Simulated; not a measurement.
# PO (Phosphorus monoxide): UCCSDT(Q)/STO-3G

Aim: the vertical ionisation energy of PO (Phosphorus monoxide) at UCCSDT(Q)/STO-3G, from 2 runs. 

Program for the calculation: unnamed code.

36 further runs of the same task are left out: 5 that didn't finish, 31 set aside as unsound or not needed.

**Experimental background.**

Q: How long is the bond?
A: Ultraviolet spectroscopy gives an equilibrium length $r_e = 1.4759$ Å [6]. An older compiled distance is $147.4$ pm [5]. Another old value, $1.449$ Å [4], is too short: it disagrees with the rotational constant below, whereas $1.4759$ Å fits it.

Q: What is the rotational constant?
A: For $^{31}\mathrm{P}^{16}\mathrm{O}$ in its $X\,^2\Pi$ ground state, the compiled $B_e$ is $0.7337$ cm$^{-1}$ [1].

Q: How far is the ground state split?
A: The two components of $X\,^2\Pi$ lie $223.8$ cm$^{-1}$ apart, an old value read from the heads of electronic bands [8].

Q: How strongly does PO bind an electron?
A: Compiled electron affinities of the neutral radical are $1.092$ eV [3] and $1.11$ eV [2], the latter being the older value. Spin-orbit coupling lowers neutral PO by half the doublet splitting, so a calculation without it overestimates the affinity by roughly $0.01$ eV on this account.

Q: How strong is the bond?
A: The compiled bond energy is $141$ kcal/mol [7]. Zero-point vibration takes up roughly $2$ kcal/mol of the well depth, so a static calculation should give a larger figure than a dissociation energy counted from the lowest vibrational level.

Sources

[1] a printed reference work, on spectroscopic constants of diatomic molecules
[2] a printed reference work, on molecular dipole moments, polarizabilities and electron affinities
[3] a printed reference work, on electron affinities of atoms and small molecules
[4] a printed reference work, on dissociation energies and lengths of chemical bonds
[5] a printed reference work, on bond energies and lengths of gaseous monoxides
[6] a printed reference work, on gas-phase molecular structures of inorganic molecules
[7] a printed reference work, on lone pairs, electronegativity and diatomic bond energies
[8] a printed reference work, on spectroscopic constants of diatomic molecules

The runs below aren't set against these values.

## (1) The system as given

The species is PO (2 atoms), meant as a doublet with charge 0. SMILES: `O=[P]`. The coordinates come from a PBE0-D4/def2-TZVP relaxation.

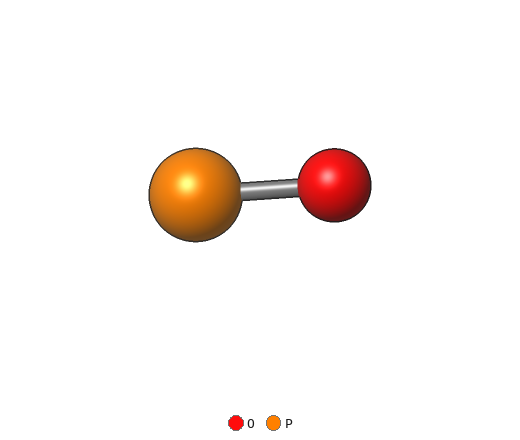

Viewed from a chosen angle; oxygen red, phosphorus orange.

## (2) A single-point energy at UCCSDT(Q)/STO-3G

File job.yaml:

```yaml
crystal:
  periodic: [false, false, false]
  atoms:
    - {symbol: O, position_ang: [0.000000, -0.000000, -0.009450]}
    - {symbol: P, position_ang: [-0.000000, 0.000000, 1.464540]}
basis:
  gaussian: {orbitals: STO-3G}
magnetization: {spin_polarized: true, initial_magnetization: 1}
scf: {omitted_lower_state_checks: [cluster_reference, increment]}
correlation: {method: ccsdt_q, frozen_orbitals: {O: 1, P: 5}}
accuracy: high
```

Started as:

```
$ dft run job.yaml --threads 1 --pin off --max-ram 3480MiB --events-out events.jsonl --progress --plain --runs-dir runs
```

The program printed (excerpt; [...] marks lines left out):

```text
Warning: RAYON_NUM_THREADS=1 ignored (pool sized by the plan → 1); use --threads N
Functional definition: HF
  name "HF"
[...]
224 factors; integrals over basis functions are off by at most 1.2e-8 eV
[...]
mean field -11175.64303633 eV, -410.6973064623 hartree, gradient 7.7e-8 eV, S^2 1.306091; 8 other end points of the search recorded, 0 dependent functions left out
6 core orbitals not correlated: weight in the atoms' cores, before any rotation towards them, 1.000 or more for the frozen orbitals, at most 0.000 for the correlated occupied ones
reference -11175.64303633 eV, -410.6973064623 hartree; 6, 5 occupied and 2, 3 virtual orbitals, 224 factors
second order -1.36847665 eV of doubles, -0.00000000 eV of singles
cycle   1  -1.59322477 eV  change   -2.2e-1 eV  update   1.0e-1
[...]
cycle  33  -2.91978816 eV  change   3.6e-10 eV  update  3.6e-10
perturbative correction -0.01256957 eV, -0.0004619231 hartree
Total energy: -11178.57539406 eV, -410.8050686212 hartree
Checks for a lower state left out: cluster_reference, increment
```

Run time: 1.7 s. Hardware: 1 thread of Intel Xeon Platinum 8488C (Sapphire Rapids), shared host.

## (3) The singlet cation at the same level

File job.yaml:

```yaml
crystal:
  periodic: [false, false, false]
  atoms:
    - symbol: O
      position_ang: [0.000000, -0.000000, -0.009450]
    - symbol: P
      position_ang: [-0.000000, 0.000000, 1.464540]
basis:
  gaussian:
    orbitals: STO-3G
total_charge: 1
correlation:
  method: ccsdt_q
  frozen_orbitals: {O: 1, P: 5}
accuracy: high
scf:
  omitted_lower_state_checks: [cluster_reference, increment]
```

Started as:

```
$ dft run job.yaml --threads 1 --pin off --max-ram 3480MiB --events-out events.jsonl --progress --plain --runs-dir runs
```

The program printed (excerpt; [...] marks lines left out):

```text
Warning: RAYON_NUM_THREADS=1 ignored (pool sized by the plan → 1); use --threads N
[... 2 set-up lines as earlier in the session ...]
[...]
224 factors; integrals over basis functions are off by at most 1.2e-8 eV
[...]
mean field -11170.16061801 eV, -410.4958313051 hartree, gradient 6.9e-8 eV, S^2 0.000000; 0 other end points of the search recorded, 0 dependent functions left out; unrestricted orbitals would lower it
6 core orbitals not correlated: weight in the atoms' cores, before any rotation towards them, 1.000 or more for the frozen orbitals, at most 0.000 for the correlated occupied ones
reference -11170.16061801 eV, -410.4958313051 hartree; 5, 5 occupied and 3, 3 virtual orbitals, 224 factors
second order -5.10746587 eV of doubles, -0.00000000 eV of singles
cycle   1  -3.69489544 eV  change     1.4e0 eV  update   2.4e-1
[...]
cycle  22  -4.89242353 eV  change   5.8e-10 eV  update  4.0e-10
perturbative correction 0.02599443 eV, 0.0009552776 hartree
Total energy: -11175.02704711 eV, -410.6746692759 hartree
Checks for a lower state left out: cluster_reference, increment
```

It took 0.38 s on 1 thread of Intel Xeon Platinum 8488C (Sapphire Rapids), shared host.

## (4) Results

At UCCSDT(Q)/STO-3G, 6 core orbitals frozen:

```
                                                   quantity          value
                                   doublet PO: total energy  -410.80507 Eh
    doublet PO: correlation energy (6 core orbitals frozen)     -107.8 mEh
              doublet PO: ⟨S²⟩ of the reference determinant          1.306
                                  doublet PO: T1 diagnostic          0.104
                               singlet cation: total energy  -410.67467 Eh
singlet cation: correlation energy (6 core orbitals frozen)     -178.8 mEh
                              singlet cation: T1 diagnostic          0.026
         vertical ionisation energy (to the singlet cation)       3.548 eV
```

What this shows: The vertical ionisation energy comes to 3.55 eV (342 kJ/mol). Only the singlet of the ionised species was computed; a triplet could lie lower. In a minimal basis such a difference can be off by several eV, whatever the method. ⟨S²⟩ (doublet PO) is 1.31 where a pure doublet has 0.75: the reference is spin-contaminated. The T1 diagnostic (doublet PO) of 0.104 is above the customary mark for such species, so a single reference may not serve. The T1 diagnostic (singlet cation) of 0.026 is above the customary mark for such species, so a single reference may not serve.
